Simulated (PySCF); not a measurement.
# PF3 (SMILES FP(F)F) at M06-2X/STO-6G

Aim: the energy change on altering one bond length of PF3 at M06-2X/STO-6G, from 2 runs. The job is set up through a Python script.

The calculation is run with PySCF 2.14.0.

32 further runs of the same task are left out: 15 that didn't finish, 17 set aside as unsound or not needed.

**Experimental background.**

These values describe the free PF₃ molecule in the gas phase, a pyramidal symmetric top, and all come from reference works. The rotational constant for the axes perpendicular to the symmetry axis (A = B) is 7819.9 MHz, compiled from rotational spectroscopy [5]. Another compilation gives 0.260847 cm⁻¹ [4], which on conversion agrees to about 0.1 MHz.

All four fundamentals appear in two compilations each. The symmetric stretch ν₁ (A₁) is put at 893.2 cm⁻¹ [2] and 892 cm⁻¹ [3], and the symmetric bend ν₂ (A₁) at 486.5 cm⁻¹ [2] and 487 cm⁻¹ [3]. The degenerate stretch ν₃ (E) is put at 858.4 cm⁻¹ [2] and 860 cm⁻¹ [1], and the degenerate bend ν₄ (E) at 345.6 cm⁻¹ [2] and 344 cm⁻¹ [1]. Within each pair the difference is below 2 cm⁻¹. Because these are observed fundamentals, harmonic wavenumbers calculated for the static molecule should lie higher, by roughly 10 cm⁻¹ for the stretches.

The dipole moment is given as 1.03 D [9] and 1.0 D [7]. For the geometry, one work gives a P–F length of 157 pm and an F–P–F angle of 97.7° [6]. Another gives a length of 1.56 Å, from gas electron diffraction or microwave work [8].

The first ionisation energy is 12.30 eV [13]. This matches the vertical energy usually reported for PF₃; the adiabatic energy is lower. The electron affinity is given as −1 eV [13], the negative sign meaning that the anion lies above the neutral molecule and a free electron.

The enthalpy of formation is less settled. The standard value for the gas is given as −958.4 kJ/mol [10], whereas other compilations have about −919 kJ/mol. A value of −944.8 kJ/mol, derived from the reaction of CaF₂ with PCl₃ [12], is 13.6 kJ/mol less negative than the first. An older value for the ideal gas, formed from the elements at 0 K, is −224.0 ± 0.9 kcal/mol [11]. Any comparison must use the same reference form of phosphorus, since red phosphorus lies below white by roughly 18 kJ/mol per mole of atoms.

Three geometric values are doubtful. A P–F length of 1.54 Å [7] is an old value and is short against the usual 1.57 Å. The accompanying F–P–F angle of 104° [7] is also old and is clearly too wide, the usual angle being about 97.8°. An angle of 96.9°, from gas electron diffraction or microwave work [8], is much closer but still slightly low, and later gas-phase work favours the larger angle.

Sources

[1] a printed reference work, on vibrational frequencies and rotational constants of small molecules
[2] a printed reference work, on vibrational frequencies of pyramidal inorganic molecules and ions
[3] a printed reference work, on rotational constants, vibrational frequencies and rotation barriers of molecules
[4] a printed reference work, on rotational constants and geometries of four-atomic molecules
[5] a printed reference work, on rotational energy levels of symmetric rotor molecules
[6] a printed reference work, on bonding and geometry of period 3 fluorides
[7] a printed reference work, on dipole moments and bond data of small molecules
[8] a printed reference work, on shapes of AB3 molecules and bond angles
[9] a printed reference work, on dielectric and dipole properties of inorganic substances
[10] a printed reference work, on standard thermodynamic properties of inorganic substances
[11] a printed reference work, on enthalpies of formation of small gas molecules
[12] a printed reference work, on thermochemistry and electrode potentials of phosphorus compounds
[13] a printed reference work, on absolute electronegativity and hardness of atoms and ligands

This is context; the session makes no direct comparison.

### 1 The molecule

The species is PF3 (4 atoms), meant as a singlet with charge 0. As SMILES, `FP(F)F`. The shape is that of a GFN2-xTB optimisation.

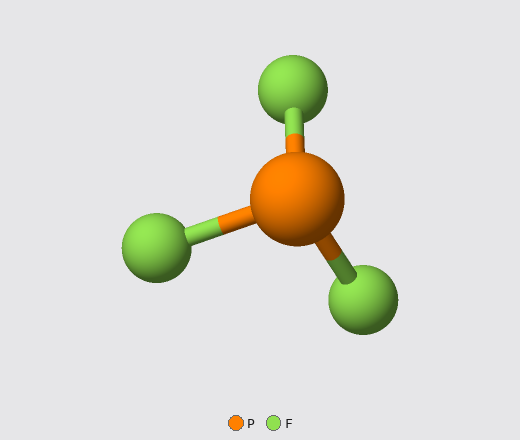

The structure, seen from a chosen angle (phosphorus orange, fluorine green).

### 2 The energy at M06-2X/STO-6G

The input, input.py:

```python
from pyscf import gto, dft

molecule = gto.M(
    atom='''
P     -0.008749     0.009619     1.213752
F      2.550393    -0.055860    -0.383898
F     -1.225468     2.230349    -0.431217
F     -1.316194    -2.184108    -0.398638
''',
    basis='sto-6g',
    spin=0,
    unit='bohr',
    max_memory=1860,
    charge=0,
    verbose=3,
)

ks = dft.RKS(molecule)
ks.xc = 'm06-2x'
ks.grids.level = 5
ks.conv_tol = 1e-10
ks.kernel()
if not ks.converged:
    ks = ks.newton().run(ks.mo_coeff, ks.mo_occ)

etot = ks.e_tot
print('E = %.10f Eh' % etot)
```

Run with:

```console
$ OMP_NUM_THREADS=1 python input.py
```

Output:

```text
converged SCF energy = -637.987277188499
E = -637.9872771885 Eh
```

Run time: 4.8 s. Hardware: 1 thread of Arm Neoverse V2, shared host; peak memory 0.22 GiB.

### 3 The distorted shape

The input, calc.py:

```python
from pyscf import gto, dft

mol = gto.M(
    atom='P 0.825617 1.398138 1.666181; F 2.179857 1.363488 0.820741; F 0.181757 2.573298 0.795701; F -0.696500 -1.155780 -0.210950',
    verbose=4,
    basis='sto-6g',
    charge=0,
    spin=0,
    max_memory=1860,
)

mf = dft.RKS(mol, xc='m06-2x')
mf.grids.level = 5
mf.conv_tol = 1e-10
mf.kernel()
if not mf.converged:
    mf = mf.newton().run(mf.mo_coeff, mf.mo_occ)

etot = mf.e_tot
print('E(%s) = %.9f' % ('M06-2X', etot))
```

Run with:

```console
$ OMP_NUM_THREADS=1 python calc.py
```

Output:

```text
PySCF version 2.14.0

[INPUT] num. atoms = 4
[INPUT] num. electrons = 42
[INPUT] charge = 0
[INPUT] spin (= nelec alpha-beta = 2S) = 0
[INPUT] symmetry False subgroup None
[INPUT] Mole.unit = angstrom
[INPUT] Symbol           X                Y                Z      unit          X                Y                Z       unit  Magmom
[INPUT]  1 P      0.825617000000   1.398138000000   1.666181000000 AA    1.560190013785   2.642097904347   3.148625763954 Bohr   0.0
[INPUT]  2 F      2.179857000000   1.363488000000   0.820741000000 AA    4.119332720716   2.576618894131   1.550975709202 Bohr   0.0
[INPUT]  3 F      0.181757000000   2.573298000000   0.795701000000 AA    0.343470951223   4.862828456891   1.503656967043 Bohr   0.0
[INPUT]  4 F     -0.696500000000  -1.155780000000  -0.210950000000 AA   -1.316194245760  -2.184107660250  -0.398637725977 Bohr   0.0

[... 50 lines left out ...]
WARN: HOMO 0.00698669278094499 == LUMO 0.0070304907273604
[... 31 lines left out ...]
SCF not converged.
SCF energy = -637.471298768501
[... 64 lines left out ...]
converged SCF energy = -637.727215521215
E(M06-2X) = -637.727215521
```

Run time: 53 s. Hardware: 1 thread of Arm Neoverse V2, shared host; peak memory 0.29 GiB.

### 4 What came out

Level: M06-2X/STO-6G.

| quantity | value |
| --- | --- |
| first shape: total energy | -637.98728 Eh |
| first shape: dipole moment | 1.25 D |
| first shape: HOMO energy | -6.06 eV |
| first shape: LUMO energy | 7.16 eV |
| first shape: HOMO–LUMO gap | 13.22 eV |
| distorted shape: total energy | -637.72722 Eh |
| distorted shape: dipole moment | 3.33 D |
| distorted shape: HOMO energy | -2.74 eV |
| distorted shape: LUMO energy | -0.18 eV |
| distorted shape: HOMO–LUMO gap | 2.56 eV |
| energy change with the P1–F4 bond stretched from 1.598 to 3.516 Å | 7.077 eV |

**Reading.** One bond (distorted shape) is far stretched, which a spin-restricted single reference describes badly; a broken-symmetry solution may lie lower. With the P1–F4 bond stretched from 1.598 to 3.516 Å the energy rises by 7.08 eV (683 kJ/mol). The first shape isn't relaxed at this level, so the change isn't measured from a minimum. A restricted reference can't describe the breaking bond well at this length. The minimal basis adds a large error of its own.
